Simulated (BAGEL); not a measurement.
# CF2 (SMILES F[C]F): HF/STO-3G (density fitting with cc-pvqz-jkfit)

What is the vertical singlet–triplet gap of CF2 at HF/STO-3G (density fitting with cc-pvqz-jkfit)? 

Program for the calculation: BAGEL 1.2.2.

1 further run of the same task is left out (set aside as unsound or not needed).

**Experimental background.**

Difluorocarbene is a bent triatomic molecule with a singlet ground state, X ¹A₁. The values below are for the gas and come from reference works.

The rotational constants of the ground vibrational level are A₀ = 2.947 cm⁻¹, B₀ = 0.417 cm⁻¹ and C₀ = 0.365 cm⁻¹ [6], which make the molecule a nearly prolate asymmetric top. The F–C–F angle is 104.9° in the r₀ structure [6], an effective geometry that includes zero-point motion. The electric dipole moment is given as 0.47 D [4] and 0.46 D [5].

The enthalpy of formation from the elements, derived from a photoionization onset, is −199.7 ± 5.6 kJ/mol at 0 K and −199.2 ± 5.6 kJ/mol at 298 K [1]. Another compiled value at 298 K is −194.1 ± 9.2 kJ/mol [3], which agrees within the uncertainties. An old value for 0 K, −43.6 ± 1.5 kcal/mol [2], or about −180 kJ/mol, is less negative than later work indicates, and its stated uncertainty should not be relied on. In a comparison made through atomization energies, the zero-point energy of CF₂, roughly 18 kJ/mol, has to be subtracted from the static binding energy; it is larger than any of these uncertainties.

The electron affinity is listed as 0.165 ± 0.01 eV [8]. This is an older value, and later work gives about 0.18 eV.

In fluorocarbon plasmas, CF₂ has been detected by laser-induced fluorescence with excitation at 226 nm in the A ¹B₁ ← X ¹A₁ system [7]. That wavelength pumps a high vibronic band. It is neither the absorption maximum nor the band origin, which lies near 270 nm, and so is not a vertical or adiabatic excitation energy.

Sources

[1] a printed reference work, on dissociative photoionization thermochemistry of fluorinated ethenes
[2] a printed reference work, on enthalpies of formation of small gas molecules
[3] a printed reference work, on heats of formation of free radicals
[4] a printed reference work, on electric dipole moments of small molecules
[5] a printed reference work, on gas-phase electric dipole moments of small molecules
[6] a printed reference work, on rotational constants and geometry of small molecules
[7] a printed reference work, on laser-induced fluorescence detection of plasma species
[8] a printed reference work, on electron affinities of molecules and radicals

This is context; the session makes no direct comparison.

## 1. The system as given

CF2 has 3 atoms, charge 0, and is taken as a singlet. SMILES: `F[C]F`. The coordinates come from a PBE0-D4/def2-TZVP relaxation.

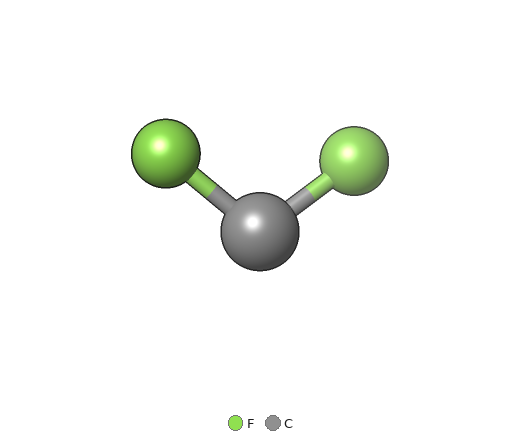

Viewed from a chosen angle; fluorine green, carbon grey.

## 2. A single-point energy at HF/STO-3G (density fitting with cc-pvqz-jkfit)

input.json reads:

```json
{ "bagel": [

{
  "title": "molecule",
  "basis": "sto-3g",
  "df_basis": "cc-pvqz-jkfit",
  "angstrom": "true",
  "geometry": [
    { "atom": "F", "xyz": [       0.316310,       0.971410,       0.281600 ] },
    { "atom": "C", "xyz": [       0.382340,      -0.318520,       0.175150 ] },
    { "atom": "F", "xyz": [      -0.698640,      -0.652890,      -0.456750 ] }
  ]
},

{ "title": "hf" },

{ "title": "print", "file": "orbitals.molden", "orbitals": "true" }

]}
```

Started as:

```
$ BAGEL_NUM_THREADS=1 BAGEL input.json > input.out
```

Log:

```text
* using 1 threads per process

  ===============================================================
  ===============================================================

  *** Geometry ***

  { "atom" : "F", "xyz" : [      0.597739,      1.835699,      0.532147 ] },
  { "atom" : "C", "xyz" : [      0.722518,     -0.601916,      0.330986 ] },
  { "atom" : "F", "xyz" : [     -1.320238,     -1.233783,     -0.863132 ] },

  Number of auxiliary basis functions:      318

  Since a DF basis is specified, we compute 2- and 3-index integrals:
    o Being stored without compression. Storage requirement is 0.001 GB

  Number of basis functions:       15
  Number of electrons      :       24

    * METHOD: MOLECULE                             0.07

  *** RHF ***

  === Nuclear Repulsion ===
    64.9794249214

      * DIIS with orbital gradients will be used.

  === RHF iteration (sto-3g) ===
      0       -233.33730366          0.03013410           0.00
      1       -233.39293084          0.01018618           0.00
      2       -233.39808710          0.00170260           0.00
      3       -233.39863311          0.00049036           0.00
      4       -233.39866981          0.00009540           0.00
      5       -233.39867074          0.00001391           0.00
      6       -233.39867077          0.00000145           0.00
      7       -233.39867077          0.00000029           0.00
      8       -233.39867077          0.00000004           0.00
      9       -233.39867077          0.00000001           0.00
     10       -233.39867077          0.00000000           0.00
    * SCF iteration converged.

    * Permanent dipole moment:
           (    0.204002,    -0.169957,     0.093453) a.u.

    * METHOD: HF                                   0.06

    * METHOD: PRINT                                0.00

  ===============================================================
```

Run time: 2.4 s. Hardware: 1 thread of Intel Xeon 6975P-C (Granite Rapids), shared host; peak memory 0.14 GiB.

## 3. The triplet

hf.json reads:

```json
{ "bagel": [

{
  "title": "molecule",
  "basis": "sto-3g",
  "df_basis": "cc-pvqz-jkfit",
  "angstrom": "true",
  "geometry": [
    { "atom": "F", "xyz": [    0.316310,    0.971410,    0.281600 ] },
    { "atom": "C", "xyz": [    0.382340,   -0.318520,    0.175150 ] },
    { "atom": "F", "xyz": [   -0.698640,   -0.652890,   -0.456750 ] }
  ]
},
{
  "title": "uhf",
  "nopen": 2
},
{
  "title": "print",
  "file": "orbitals.molden",
  "orbitals": "true"
}

]}
```

Started as:

```
$ BAGEL_NUM_THREADS=1 BAGEL hf.json > hf.out
```

Log:

```text
* using 1 threads per process

  ===============================================================
  ===============================================================

  *** Geometry ***

  { "atom" : "F", "xyz" : [      0.597739,      1.835699,      0.532147 ] },
  { "atom" : "C", "xyz" : [      0.722518,     -0.601916,      0.330986 ] },
  { "atom" : "F", "xyz" : [     -1.320238,     -1.233783,     -0.863132 ] },

  Number of auxiliary basis functions:      318

  Since a DF basis is specified, we compute 2- and 3-index integrals:
    o Being stored without compression. Storage requirement is 0.001 GB

  Number of basis functions:       15
  Number of electrons      :       24

    * METHOD: MOLECULE                             0.08

  *** Open-shell HF ***

  === Nuclear Repulsion ===
    64.9794249214

      * DIIS with orbital gradients will be used.

  === UHF iteration (sto-3g) ===
      0       -233.29936669          0.04440354           0.01
      1       -233.34040110          0.01082887           0.01
      2       -233.34535871          0.00547729           0.01
      3       -233.34658019          0.00283621           0.01
      4       -233.34734948          0.00053146           0.01
      5       -233.34743522          0.00018182           0.01
      6       -233.34744957          0.00005524           0.00
      7       -233.34744998          0.00001284           0.01
      8       -233.34744999          0.00000408           0.01
      9       -233.34744999          0.00000018           0.01
     10       -233.34744999          0.00000010           0.01
     11       -233.34744999          0.00000008           0.01
     12       -233.34744999          0.00000001           0.01
    * SCF iteration converged.

    * S^2 (UHF) is 2.0046

    * Permanent dipole moment:
           (   -0.240909,     0.200696,    -0.110362) a.u.

    * METHOD: UHF                                  0.12

    * METHOD: PRINT                                0.00

  ===============================================================
```

It took 2.3 s on 1 thread of Intel Xeon 6975P-C (Granite Rapids), shared host; peak memory 0.14 GiB.

## 4. What came out

Level: HF/STO-3G (density fitting with cc-pvqz-jkfit).

```
                                        quantity          value
                           singlet: total energy  -233.39867 Eh
                          singlet: dipole moment         0.72 D
                            singlet: HOMO energy       -9.04 eV
                            singlet: LUMO energy        6.82 eV
                          singlet: HOMO–LUMO gap       15.86 eV
                           triplet: total energy  -233.34745 Eh
                          triplet: dipole moment         0.84 D
                                   triplet: ⟨S²⟩          2.005
vertical energy of the triplet above the singlet       1.394 eV
```

**Reading.** At this shape the triplet lies 1.39 eV (134 kJ/mol) above the singlet. In a minimal basis such a difference can be off by several eV, whatever the method.
